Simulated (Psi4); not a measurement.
# TPSS/cc-pVTZ run of F2 (fluorine)

What is the vertical singlet–triplet gap of F2 (fluorine) at TPSS/cc-pVTZ? 

Program for the calculation: Psi4 1.11.

4 further runs of the same task are left out: 4 that didn't finish.

**Experimental background.**

The values below, for gaseous F₂ in its electronic ground state, are compiled in reference works and serve as a guide rather than as fine tests. The bond dissociation energy is given as 37.8 kcal/mol at 298 K [1], 156 kJ/mol [3] and 1.66 eV [2]. The last exceeds the usual zero-kelvin value of 1.60 eV by about the zero-point energy. A static calculation without spin–orbit coupling gives a well deeper than the zero-kelvin dissociation energy by about 0.09 eV: some 0.06 eV is zero-point energy, and 0.03 eV comes from the spin–orbit lowering of the two separated atoms. The dissociation enthalpy at 298 K lies about 0.04 eV above the zero-kelvin value.

The equilibrium bond length is 1.4119 Å from Raman spectroscopy [4], also listed as 1.41 Å [2]. An old value of 1.435 Å [5] is too long. The rotational constant, 0.89 cm⁻¹ [9], agrees with the shorter distance; the longer one would give about 0.86 cm⁻¹.

For the stretching vibration, the harmonic constant is 916.6 cm⁻¹ [2], and this is the number to set beside a harmonic calculation. An older value of 892 cm⁻¹ [8] lies near the observed fundamental, which anharmonicity places some 20 cm⁻¹ below the harmonic constant.

The first ionisation energy is 15.686 eV [2] or, rounded, 15.7 eV [6]; an old value of 15.83 eV [7] is high against the usual 15.7 eV. The electron affinity is 2.96 eV [10], an older value slightly below the usual 3.0–3.1 eV. It is to be compared with a calculation in which the anion is relaxed to its own, much longer bond length. The polarizability volume is 1.3 Å³ [11], a rounded older value.

Sources

[1] a printed reference work, on bond dissociation energies of gaseous molecules
[2] a printed reference work, on atomic polarizabilities and spectroscopic constants of diatomic molecules
[3] a printed reference work, on preparation and properties of halogen fluorides
[4] a printed reference work, on bond lengths and angles of gas-phase inorganic molecules
[5] a printed reference work, on semiempirical orbital calculations compared with observed diatomic molecules
[6] a printed reference work, on Hartree-Fock wave functions of diatomic molecules
[7] a printed reference work, on ionisation energies of atoms and small molecules
[8] a printed reference work, on real-space finite-difference calculations of diatomic molecules
[9] a printed reference work, on rotational energy levels and spectroscopy of linear molecules
[10] a printed reference work, on molecular dipole moments, polarizabilities and electron affinities
[11] a printed reference work, on intermolecular forces, dipole moments and molecular polarizabilities

This is context; the session makes no direct comparison.

### Step 1. The structure to begin with

F2: 2 atoms, total charge 0, spin state singlet. As SMILES, `FF`. Geometry: relaxed at PBE0-D4/def2-TZVP.

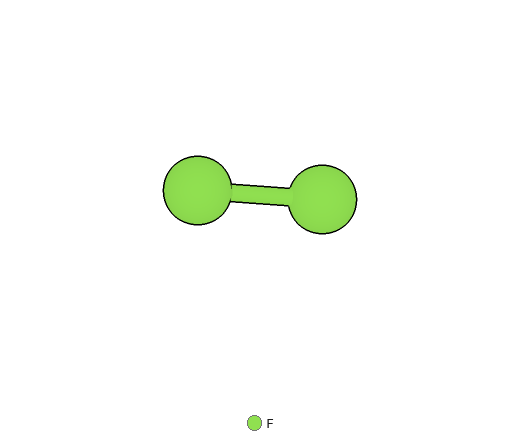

Viewed from a chosen angle; fluorine green.

### Step 2. A single-point energy at TPSS/cc-pVTZ

f2.inp

```
memory 1600 MB

molecule molecule1 {
  F     -1.10341108     0.40137783    -0.55746921
  F      1.10341108    -0.40137783     0.55746921
  units au
  symmetry c1
  no_reorient
  no_com
}

set globals {
  reference rks
  puream true
  e_convergence 1e-09
  d_convergence 1e-08
  scf_type pk
  dft_radial_points 99
  dft_spherical_points 590
}

e_tot, wfn = energy('tpss/cc-pVTZ', return_wfn=True)
print_variables()
```

Command:

```
psi4 f2.inp f2.out -n 1
```

f2.out:

```text
[...]
  Running in c1 symmetry.
[...]
  Nuclear repulsion =   31.159450805153512
[...]
  Multiplicity = 1
[...]
  Nalpha       = 9
  Nbeta        = 9
[...]
    Number of basis functions: 60
[...]
   @RKS iter   1:  -199.59429460342022   -1.98724e-01   3.88202e-03 DIIS/ADIIS
[...]
   @RKS iter   7:  -199.60601109433640   -6.19593e-12   2.78739e-09 DIIS
[...]
    Orbital Energies [Eh]
    ---------------------
    Doubly Occupied:
       1A    -24.507263     2A    -24.507256     3A     -1.280139
       4A     -1.023853     5A     -0.561973     6A     -0.477440
       7A     -0.477440     8A     -0.338904     9A     -0.338904
[...]
  @RKS Final Energy:  -199.60601109433640
   => Energetics <=
    Nuclear Repulsion Energy =             31.1594508051535115
    One-Electron Energy =                -340.2875296636520943
    Two-Electron Energy =                 130.3316956304191478
    DFT Exchange-Correlation Energy =     -20.8096278662569425
    Empirical Dispersion Energy =           0.0000000000000000
    VV10 Nonlocal Energy =                  0.0000000000000000
    Total Energy =                       -199.6060110943363952
[...]
 Multipole Moments:
 ------------------------------------------------------------------------------------
     Multipole            Electronic (a.u.)      Nuclear  (a.u.)        Total (a.u.)
 ------------------------------------------------------------------------------------
 L = 1.  Multiply by 2.5417464519 to convert [e a0] to [Debye]
 Dipole X            :         -0.0000000            0.0000000           -0.0000000
 Dipole Y            :          0.0000000            0.0000000            0.0000000
 Dipole Z            :         -0.0000000            0.0000000           -0.0000000
 Magnitude           :                                                    0.0000000
[...]
```

Run time: 8.4 s. Hardware: 1 thread of Intel Xeon Platinum 8259CL at 2.50GHz (Skylake/Cascade Lake), shared host; peak memory 0.7 GiB.

### Step 3. The triplet: energy and forces at UTPSS/cc-pVTZ

calc.dat

```
memory 1.6 GB

molecule {
  0 3
  F     -0.583900     0.212400    -0.295000
  F      0.583900    -0.212400     0.295000
  symmetry c1
  no_reorient
  no_com
}

set basis cc-pVTZ
set reference uks
set puream true
set e_convergence 1e-09
set d_convergence 1e-08
set scf_type pk
set dft_radial_points 99
set dft_spherical_points 590
set maxiter 100

E, wfn = gradient("tpss", return_wfn=True)
```

Command:

```
psi4 calc.dat calc.out -n 1
```

calc.out:

```text
[...]
  Running in c1 symmetry.
[...]
  Nuclear repulsion =   31.159450748216873
[...]
  Multiplicity = 3
[...]
  Nalpha       = 10
  Nbeta        = 8
[...]
    Number of basis functions: 60
[...]
   @UKS iter   1:  -199.46641600127310   -7.08457e-02   3.74693e-03 DIIS/ADIIS
[...]
   @UKS iter   8:  -199.47908995203849   -1.13687e-12   3.14518e-09 DIIS
[...]
   @S^2 Observed:                2.004177174E+00
[...]
    Orbital Energies [Eh]
    ---------------------
    Alpha Occupied:
       1A    -24.490037     2A    -24.490032     3A     -1.292403
       4A     -1.052411     5A     -0.579153     6A     -0.523620
       7A     -0.476023     8A     -0.392356     9A     -0.340331
      10A     -0.197952
    Alpha Virtual:
      11A      0.579854    12A      0.613648    13A      0.639311
      14A      0.721413    15A      0.747531    16A      0.768784
      17A      0.866808    18A      1.417708    19A      1.538223
      20A      1.564265    21A      1.719592    22A      1.719880
      23A      1.961200    24A      1.961526    25A      2.052134
[...]
  @UKS Final Energy:  -199.47908995203849
   => Energetics <=
    Nuclear Repulsion Energy =             31.1594507482168730
    One-Electron Energy =                -340.3967974358043875
    Two-Electron Energy =                 130.6288920778760030
    DFT Exchange-Correlation Energy =     -20.8706353423270095
    Empirical Dispersion Energy =           0.0000000000000000
    VV10 Nonlocal Energy =                  0.0000000000000000
    Total Energy =                       -199.4790899520384926
[...]
 Multipole Moments:
 ------------------------------------------------------------------------------------
     Multipole            Electronic (a.u.)      Nuclear  (a.u.)        Total (a.u.)
 ------------------------------------------------------------------------------------
 L = 1.  Multiply by 2.5417464519 to convert [e a0] to [Debye]
 Dipole X            :         -0.0000000            0.0000000           -0.0000000
 Dipole Y            :          0.0000000            0.0000000            0.0000000
 Dipole Z            :         -0.0000000            0.0000000           -0.0000000
 Magnitude           :                                                    0.0000000
[...]
  -Total Gradient:
     Atom            X                  Y                   Z
    ------   -----------------  -----------------  -----------------
       1        0.264886337736    -0.096355297372     0.133826801905
       2       -0.264886337737     0.096355297372    -0.133826801905
[...]
```

Run time: 17 s. Hardware: 1 thread of Intel Xeon Platinum 8259CL at 2.50GHz (Skylake/Cascade Lake), shared host; peak memory 0.7 GiB.

### Step 4. Outcome

At TPSS/cc-pVTZ:

| quantity | value |
| --- | --- |
| singlet: total energy | -199.60601 Eh |
| singlet: dipole moment | 0.00 D |
| singlet: HOMO energy | -9.22 eV |
| singlet: LUMO energy | -4.62 eV |
| singlet: HOMO–LUMO gap | 4.60 eV |
| triplet: total energy | -199.47909 Eh |
| triplet: dipole moment | 0.00 D |
| triplet: HOMO energy (highest over α and β) | -5.39 eV |
| triplet: ⟨S²⟩ | 2.004 |
| triplet: largest force on an atom | 16.045 eV/Å |
| vertical energy of the triplet above the singlet | 3.454 eV |

**Reading.** At this shape the triplet lies 3.45 eV (333 kJ/mol) above the singlet.
